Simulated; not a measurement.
# doublet PH+: levels of theory compared

We compute a comparison of 6 runs (UHF/cc-pVDZ, UBHLYP/cc-pVDZ, USVWN5/cc-pVDZ, UCCSD/3-21G, UCCSD(T)/cc-pVDZ, FCI/3-21G) of doublet PH+. 

Program for the calculation: unnamed code.

52 further runs of the same task are left out: 52 set aside as unsound or not needed.

**Experimental background.**

The values here are for the free PH radical in the gas phase and its deuterated form PD, all taken from reference works. For the X ³Σ⁻ ground state, an equilibrium P–H bond length of 1.422 Å is tabulated [2]. Rotational analysis of the emission bands of ³¹P²H gives r₀ = 1.429 Å in the same state and 1.461 Å in the excited A ³Π state [3], so the bond lengthens by 0.032 Å on excitation. The r₀ values are effective lengths for the lowest vibrational level and include zero-point motion, which makes them longer than the equilibrium length by roughly 0.01 Å.

The rotational constants B₀, from the electronic emission spectrum, are 8.412 cm⁻¹ (X ³Σ⁻) and 8.025 cm⁻¹ (A ³Π) for ³¹P¹H, and 4.363 and 4.175 cm⁻¹ for the same two states of ³¹P²H [3]. Deuteration nearly halves B₀ because it almost doubles the reduced mass, while the drop from X to A in both isotopologues reflects the longer bond of the excited state. These constants also refer to the lowest vibrational level, and so lie slightly below the equilibrium constants.

The harmonic frequency ωₑ of the ground state is tabulated as 2380 cm⁻¹ [2], but this is an old value, and later measurements give about 2365 cm⁻¹. The electron affinity of the neutral radical is 1.03 eV [1].

Sources

[1] a printed reference work, on molecular dipole moments, polarizabilities and electron affinities
[2] a printed reference work, on ab initio calculations of small molecule properties
[3] a printed reference work, on spectroscopic constants of diatomic molecules

The runs below aren't set against these values.

## 1. Starting point

PH+ has 2 atoms, charge +1, and is taken as a doublet. As SMILES of the parent species, `[PH]`. The coordinates come from a PBE0-D4/def2-TZVP relaxation. That shape belongs to the parent species and isn't relaxed for this state.

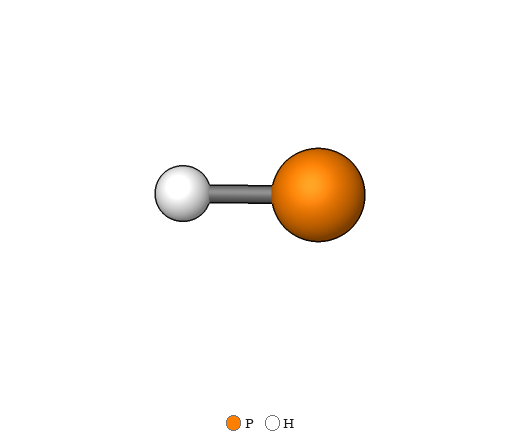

Viewed from a chosen angle; phosphorus orange, hydrogen white.

## 2. A single-point energy at UHF/cc-pVDZ (run 1)

Contents of run.yaml:

```yaml
crystal:
  periodic: [false, false, false]
  atoms:
    - {symbol: P, position_ang: [-0.000000, -0.000000, -0.014610]}
    - {symbol: H, position_ang: [0.000000, 0.000000, 1.413680]}
basis:
  gaussian: {orbitals: cc-pVDZ}
total_charge: 1
magnetization: {spin_polarized: true, initial_magnetization: 1}
hamiltonian: {xc: hf}
accuracy: high
```

On the command line:

```bash
$ dft run run.yaml --threads 1 --pin off --max-ram 3480MiB --events-out events.jsonl --progress --plain --runs-dir runs
```

The program printed:

```text
Warning: RAYON_NUM_THREADS=1 ignored (pool sized by the plan → 1); use --threads N
Functional definition: HF
  name "HF"
  exchange = exact_x
  correlation = 0
411 factors; integrals over basis functions are off by at most 3.6e-9 eV
mean field evaluation 1: about -9276.9260 eV, gradient 5.2e0 eV
mean field evaluation 2: about -9276.9283 eV, gradient 5.2e0 eV
mean field evaluation 4: about -9277.1975 eV, gradient 3.5e-1 eV
mean field evaluation 8: about -9277.1993 eV, gradient 3.0e-4 eV
mean field evaluation 16: about -9277.0027 eV, gradient 1.4e0 eV
mean field evaluation 32: about -9273.4330 eV, gradient 9.4e0 eV
mean field -9277.19927038 eV, -340.9307848750 hartree, gradient 5.3e-8 eV, S^2 0.762588; 0 other end points of the search recorded, 0 dependent functions left out
reference -9277.19927038 eV, -340.9307848750 hartree; 8, 7 occupied and 15, 16 virtual orbitals, 411 factors
Total energy: -9277.19927038 eV, -340.9307848750 hartree
```

Wall time 0.18 s (1 thread of Arm Neoverse V2, shared host).

## 3. The energy at UBHLYP/cc-pVDZ (run 2)

Contents of in.yaml:

```yaml
crystal:
  periodic: [false, false, false]
  atoms:
    - {symbol: P, position_ang: [-0.000000, -0.000000, -0.014610]}
    - {symbol: H, position_ang: [0.000000, 0.000000, 1.413680]}
basis:
  gaussian:
    orbitals: cc-pVDZ
hamiltonian:
  xc: {name: BHLYP}
total_charge: 1
accuracy: high
magnetization:
  spin_polarized: true
  initial_magnetization: 1
```

On the command line:

```bash
$ dft run in.yaml --threads 1 --pin off --max-ram 3480MiB --events-out events.jsonl --progress --plain --runs-dir runs
```

The program printed:

```text
Warning: RAYON_NUM_THREADS=1 ignored (pool sized by the plan → 1); use --threads N
Functional definition: BHLYP
  name "BHLYP"
  parameter a = 0.5
  exchange = (1 - a)*b88_x + a*exact_x
  correlation = lyp_c
411 factors; integrals over basis functions are off by at most 3.6e-9 eV
mean field evaluation 1: about -9292.8399 eV, gradient 4.5e0 eV
mean field evaluation 2: about -9292.9819 eV, gradient 8.8e-1 eV
mean field evaluation 4: about -9292.9873 eV, gradient 2.4e-1 eV
mean field evaluation 8: about -9292.9879 eV, gradient 2.5e-3 eV
mean field evaluation 16: about -9292.9879 eV, gradient 3.5e-8 eV
mean field -9292.98794376 eV, -341.5110079196 hartree, gradient 3.9e-8 eV, S^2 0.755202; 1 other end points of the search recorded, 0 dependent functions left out
reference -9292.98796018 eV, -341.5110085233 hartree; 8, 7 occupied and 15, 16 virtual orbitals, 411 factors
Total energy: -9292.98796018 eV, -341.5110085233 hartree
```

Run time: 0.87 s. Hardware: 1 thread of Arm Neoverse V2, shared host; peak memory 0.09 GiB.

Runs 3 to 5 aren't shown in full; the table further down has their settings and results.

## 4. A single-point energy at FCI/3-21G (run 6)

Contents of input.yaml:

```yaml
crystal:
  periodic: [false, false, false]
  atoms:
    - {symbol: P, position_ang: [-0.000000, -0.000000, -0.014610]}
    - {symbol: H, position_ang: [0.000000, 0.000000, 1.413680]}
basis:
  gaussian:
    orbitals: 3-21G.json
total_charge: 1
magnetization:
  spin_polarized: true
  initial_magnetization: 1
correlation:
  method: fci
  frozen_orbitals: {H: 0, P: 5}
accuracy: high
```

The basis set 3-21G is read from a file made from the Basis Set Exchange's data (not shown).

On the command line:

```bash
$ dft run input.yaml --threads 1 --pin off --max-ram 3480MiB --events-out events.jsonl --progress --plain --runs-dir runs
```

The program printed:

```text
Warning: RAYON_NUM_THREADS=1 ignored (pool sized by the plan → 1); use --threads N
[... 4 set-up lines as earlier in the session ...]
276 factors; integrals over basis functions are off by at most 3.1e-9 eV
mean field evaluation 1: about -9229.7322 eV, gradient 3.5e0 eV
mean field evaluation 2: about -9229.7334 eV, gradient 3.5e0 eV
mean field evaluation 4: about -9229.8255 eV, gradient 2.6e-1 eV
mean field evaluation 8: about -9229.8271 eV, gradient 4.2e-7 eV
mean field evaluation 16: about -9229.8301 eV, gradient 9.1e-5 eV
mean field evaluation 32: about -9229.8266 eV, gradient 3.9e-2 eV
mean field -9229.82707771 eV, -339.1898889045 hartree, gradient 8.9e-9 eV, S^2 0.753068; 4 other end points of the search recorded, 0 dependent functions left out
5 core orbitals not correlated: weight in the atoms' cores, before any rotation towards them, 1.000 or more for the frozen orbitals, at most 0.000 for the correlated occupied ones
reference -9229.80654726 eV, -339.1891344241 hartree; 3, 2 occupied and 7, 8 virtual orbitals, 276 factors
state -9231.14274428 eV, -339.2382387590 hartree
Total energy: -9231.14274428 eV, -339.2382387590 hartree
```

Wall time 0.38 s (1 thread of Arm Neoverse V2, shared host).

## 5. All runs side by side

```csv
run,level,frozen core orbitals,energy (Eh),⟨S²⟩,wall time
1,UHF/cc-pVDZ,–,-340.930785,0.763,0.18 s
2,UBHLYP/cc-pVDZ,–,-341.511009,0.755,0.87 s
3,USVWN5/cc-pVDZ,–,-340.212335,0.752,0.93 s
4,UCCSD/3-21G,5,-339.237852,0.753,0.2 s
5,UCCSD(T)/cc-pVDZ,5,-341.029143,0.763,0.36 s
6,FCI/3-21G,5,-339.238239,–,0.38 s
```

## 6. What came out

```
                                          quantity          value
                               run 6: total energy  -339.23824 Eh
run 6: correlation energy (5 core orbitals frozen)      -49.1 mEh
```

**Reading.** Against full CI in this basis: UCCSD +0.4 mEh. Totals of different functionals can't be ranked against each other. All runs together took 2.9 s, the longest 0.93 s.
